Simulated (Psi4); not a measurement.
# CCSD/aug-cc-pVTZ run of Li2 (SMILES [Li][Li])

What is the vertical ionisation energy of Li2 at CCSD/aug-cc-pVTZ? 

The results are computed with Psi4 1.11.

1 further run of the same task is left out (it didn't finish).

**What is known from experiment.**

Li₂ (dilithium), free molecule: measured properties

In its X ¹Σg⁺ ground state, gas-phase Li₂ is held together by a single long, weak σ bond formed mainly from the two 2s electrons, and the values that follow, all from reference works, describe that bond and the response of its electrons.

The equilibrium bond length is given as 2.673 Å [10], 2.672 Å [7] and 2.67 Å [9], from spectroscopy. The rotational constant Bₑ is 0.6726 cm⁻¹ [10] or 0.672 cm⁻¹ [9], and a further work gives B as 0.67 cm⁻¹ [11]. Taken with the bond length, these constants correspond to ⁷Li₂; for ⁶Li₂ the same bond length would give a Bₑ about 17% larger.

The harmonic stretching wavenumber is 351.4 cm⁻¹ [9] or, rounded, 351 cm⁻¹ [8]. The 351.3 cm⁻¹ given for the Li–Li stretch [7] is also the harmonic constant, not the observed fundamental, and matches these. The harmonic constant is the one to set beside a calculated harmonic frequency, with the mass of ⁷Li used for both atoms.

The weakness of the bond shows in its dissociation energy. Spectroscopic data give D₀, counted from the ground vibrational level, as 8342 cm⁻¹ [5], or about 100 kJ/mol. Another compiled value is 101.0 ± 1.2 kJ/mol [6], and a third, 105 kJ/mol [4], is somewhat above the usual D₀. For comparison with calculation, D₀ is the best defined of the three, but it already includes the zero-point energy: the depth of the potential well, Dₑ, is larger by about 2 kJ/mol.

Removing one electron from the dimer takes 5.1127 ± 0.0003 eV [2], in agreement with a compiled 5.11 eV [1]. A lower figure of 4.96 eV [3] is an old value, about 0.15 eV below the other two, and is not a sound reference.

The diffuse bonding electrons also make the molecule highly polarizable. The average static dipole polarizability is 34 × 10⁻²⁴ cm³ [12], an older value, to be compared with one third of the trace of the calculated tensor.

Sources

[1] a printed reference work, on ionic radii, ionisation potentials and electron affinities
[2] a printed reference work, on gas-phase ionization energies and ion heats of formation
[3] a printed reference work, on Hartree-Fock wave functions of diatomic molecules
[4] a printed reference work, on bond dissociation and ionization energies of small molecules
[5] a printed reference work, on spectroscopic constants of ground-state diatomic molecules
[6] a printed reference work, on dissociation energies of small intermetallic molecules
[7] a printed reference work, on molecular spectroscopy data for small molecules
[8] a printed reference work, on vibrational spectra of diatomic molecules
[9] a printed reference work, on molecular orbitals and spectroscopic parameters of dimers
[10] a printed reference work, on spectroscopic constants of diatomic molecules
[11] a printed reference work, on rotational energy levels and spectroscopy of linear molecules
[12] a printed reference work, on average electric dipole polarizabilities of molecules

This is context; the session makes no direct comparison.

## Step 1: The molecule

Li2: 2 atoms, total charge 0, spin state singlet. SMILES: `[Li][Li]`. Geometry: the measured bond length.

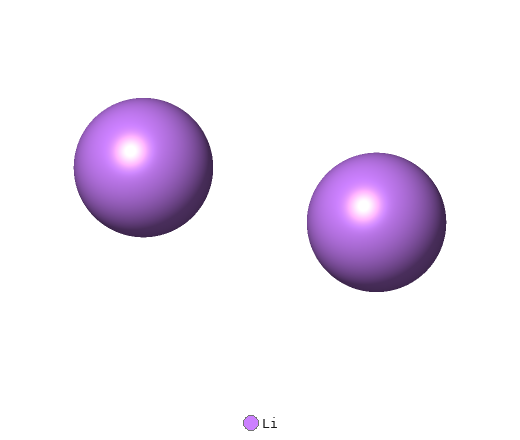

The structure, seen from a chosen angle (lithium purple).

## Step 2: A single-point energy at CCSD/aug-cc-pVTZ

input.json

```json
{
 "schema_name": "qcschema_input",
 "schema_version": 1,
 "molecule": {
  "schema_name": "qcschema_molecule",
  "schema_version": 2,
  "symbols": ["Li", "Li"],
  "geometry": [0.0, 0.0, 0.0, 0.0, 0.0, 5.05104896],
  "molecular_charge": 0,
  "molecular_multiplicity": 1,
  "fix_symmetry": "c1"
 },
 "driver": "energy",
 "model": {
  "method": "ccsd",
  "basis": "aug-cc-pVTZ"
 },
 "keywords": {
  "reference": "rhf",
  "puream": true,
  "e_convergence": 1e-09,
  "d_convergence": 1e-08,
  "scf_type": "pk",
  "num_frozen_docc": 0
 }
}
```

The run is started by

```
psi4 --qcschema input.json -n 1 --memory 1600MB
```

stdout:

```text
[...]
  Running in c1 symmetry.
[...]
  Nuclear repulsion =    1.781808109814877
[...]
  Multiplicity = 1
[...]
  Nalpha       = 3
  Nbeta        = 3
[...]
    Number of basis functions: 92
[...]
   @RHF iter   1:   -14.86415735167397   -2.27981e-01   6.90176e-04 ADIIS/DIIS
[...]
   @RHF iter   8:   -14.87139408842343   -1.30544e-11   1.54048e-09 DIIS
[...]
    Orbital Energies [Eh]
    ---------------------
    Doubly Occupied:
       1A     -2.453542     2A     -2.453211     3A     -0.181898
    Virtual:
       4A      0.002959     5A      0.012687     6A      0.015280
       7A      0.015280     8A      0.019173     9A      0.025444
      10A      0.025444    11A      0.034421    12A      0.045742
      13A      0.045742    14A      0.047039    15A      0.052623
      16A      0.073176    17A      0.073176    18A      0.104162
      19A      0.112560    20A      0.112560    21A      0.125329
      22A      0.132895    23A      0.132895    24A      0.137532
      25A      0.139896    26A      0.146180    27A      0.146180
[...]
  @RHF Final Energy:   -14.87139408842343
   => Energetics <=
    Nuclear Repulsion Energy =              1.7818081098148768
    One-Electron Energy =                 -23.1291030932865525
    Two-Electron Energy =                   6.4759008950482446
    Total Energy =                        -14.8713940884234326
[...]
 Multipole Moments:
 ------------------------------------------------------------------------------------
     Multipole            Electronic (a.u.)      Nuclear  (a.u.)        Total (a.u.)
 ------------------------------------------------------------------------------------
 L = 1.  Multiply by 2.5417464519 to convert [e a0] to [Debye]
 Dipole X            :         -0.0000000            0.0000000           -0.0000000
 Dipole Y            :         -0.0000000            0.0000000           -0.0000000
 Dipole Z            :          0.0000000            0.0000000            0.0000000
 Magnitude           :                                                    0.0000000
[...]
      * MP2 total energy                      =  -14.917138991947198
[...]
      * CCSD total energy                     =  -14.931673628913021
[...]
```

The result, in JSON:

```text
{
 "driver": "energy",
 "model": {
  "method": "ccsd",
  "basis": "aug-cc-pVTZ"
 },
 "success": true,
 "return_result": -14.931673628913021,
 "properties": {
  "calcinfo_nbasis": 92,
  "calcinfo_nmo": 92,
  "calcinfo_nalpha": 3,
  "calcinfo_nbeta": 3,
  "calcinfo_natom": 2,
  "nuclear_repulsion_energy": 1.7818081098148768,
  "return_energy": -14.931673628913021,
  "scf_one_electron_energy": -23.129103093286552,
  "scf_two_electron_energy": 6.475900895048245,
  "scf_dipole_moment": [-4.243504941703693e-15, -7.563350152896526e-15, 1.1097789354153065e-12],
  "scf_total_energy": -14.871394088423433,
  "scf_iterations": 8,
  "mp2_same_spin_correlation_energy": -0.000453878428567589,
  "mp2_opposite_spin_correlation_energy": -0.04529102509515354,
  "mp2_singles_energy": -9.957422527315067e-27,
  "mp2_doubles_energy": -0.04574490352372113,
  "mp2_correlation_energy": -0.04574490352372113,
  "mp2_total_energy": -14.917138991947198,
  "ccsd_same_spin_correlation_energy": -0.0004743414635244442,
  "ccsd_opposite_spin_correlation_energy": -0.059805199026019586,
  "ccsd_singles_energy": 0.0,
  "ccsd_doubles_energy": -0.06027954048954403,
  "ccsd_correlation_energy": -0.060279540489544696,
  "ccsd_total_energy": -14.931673628913021,
  "ccsd_iterations": 16
 }
}
```

It took 45 s on 1 thread of Intel Xeon at 2.50GHz (Skylake/Cascade Lake), shared host; peak memory 1.2 GiB.

## Step 3: The doublet cation

input.in

```
memory 1.6 GB

molecule {
  1 2
  Li
  Li 1 2.6729
  units angstrom
  symmetry c1
  no_reorient
  no_com
}

set globals {
  basis           aug-cc-pVTZ
  reference       uhf
  puream          true
  e_convergence   1e-09
  d_convergence   1e-08
  scf_type        pk
  num_frozen_docc 0
  maxiter         100
}

e = energy("ccsd")
```

The run is started by

```
psi4 -n 1 input.in input.out
```

input.out:

```text
[...]
  Running in c1 symmetry.
[...]
  Nuclear repulsion =    1.781808109555165
[...]
  Multiplicity = 2
[...]
  Nalpha       = 3
  Nbeta        = 2
[...]
    Number of basis functions: 92
[...]
   @UHF iter   1:   -14.70083518198048   -6.46584e-02   5.10601e-04 DIIS/ADIIS
[...]
   @UHF iter   8:   -14.71151394983159   -4.21885e-11   3.86432e-09 DIIS
[...]
   @S^2 Observed:                7.500129456E-01
[...]
    Orbital Energies [Eh]
    ---------------------
    Alpha Occupied:
       1A     -2.678868     2A     -2.678393     3A     -0.437188
    Alpha Virtual:
       4A     -0.131748     5A     -0.126968     6A     -0.126968
       7A     -0.109069     8A     -0.064893     9A     -0.064893
      10A     -0.060982    11A     -0.052511    12A     -0.052511
      13A     -0.052315    14A     -0.046225    15A     -0.030407
      16A     -0.030407    17A     -0.025432    18A     -0.022244
      19A     -0.022244    20A     -0.000525    21A      0.002126
      22A      0.002126    23A      0.006022    24A      0.012589
      25A      0.019522    26A      0.019522    27A      0.022016
[...]
  @UHF Final Energy:   -14.71151394983159
   => Energetics <=
    Nuclear Repulsion Energy =              1.7818081095551650
    One-Electron Energy =                 -21.8597589453566492
    Two-Electron Energy =                   5.3664368859698985
    Total Energy =                        -14.7115139498315859
  UHF NO Occupations:
  HONO-2 :    1  A 1.9999971
  HONO-1 :    2  A 1.9999964
[...]
 Multipole Moments:
 ------------------------------------------------------------------------------------
     Multipole            Electronic (a.u.)      Nuclear  (a.u.)        Total (a.u.)
 ------------------------------------------------------------------------------------
 L = 1.  Multiply by 2.5417464519 to convert [e a0] to [Debye]
 Dipole X            :          0.0000000            0.0000000            0.0000000
 Dipole Y            :          0.0000000            0.0000000            0.0000000
 Dipole Z            :         -0.0000000            0.0000000           -0.0000000
 Magnitude           :                                                    0.0000000
[...]
      * MP2 total energy                      =  -14.735496270668230
[...]
      * CCSD total energy                     =  -14.739966263779639
[...]
```

It took 69 s on 1 thread of Intel Xeon at 2.50GHz (Skylake/Cascade Lake), shared host; peak memory 1.3 GiB.

## Step 4: Summary of results

At CCSD/aug-cc-pVTZ:

```
                                                                  quantity         value
                                                 singlet Li2: total energy  -14.93167 Eh
                          singlet Li2: HOMO energy (Hartree–Fock orbitals)      -4.95 eV
                          singlet Li2: LUMO energy (Hartree–Fock orbitals)       0.08 eV
                        singlet Li2: HOMO–LUMO gap (Hartree–Fock orbitals)       5.03 eV
                                           singlet Li2: correlation energy     -60.3 mEh
                                                singlet Li2: T1 diagnostic         0.011
                                              doublet cation: total energy  -14.73997 Eh
doublet cation: HOMO energy (Hartree–Fock orbitals) (highest over α and β)     -11.90 eV
 doublet cation: LUMO energy (Hartree–Fock orbitals) (lowest over α and β)      -4.17 eV
                                        doublet cation: correlation energy     -28.5 mEh
                         doublet cation: ⟨S²⟩ of the reference determinant         0.750
                                             doublet cation: T1 diagnostic         0.003
                        vertical ionisation energy (to the doublet cation)      5.217 eV
```

Removing an electron at fixed nuclei costs 5.22 eV (120 kcal/mol).
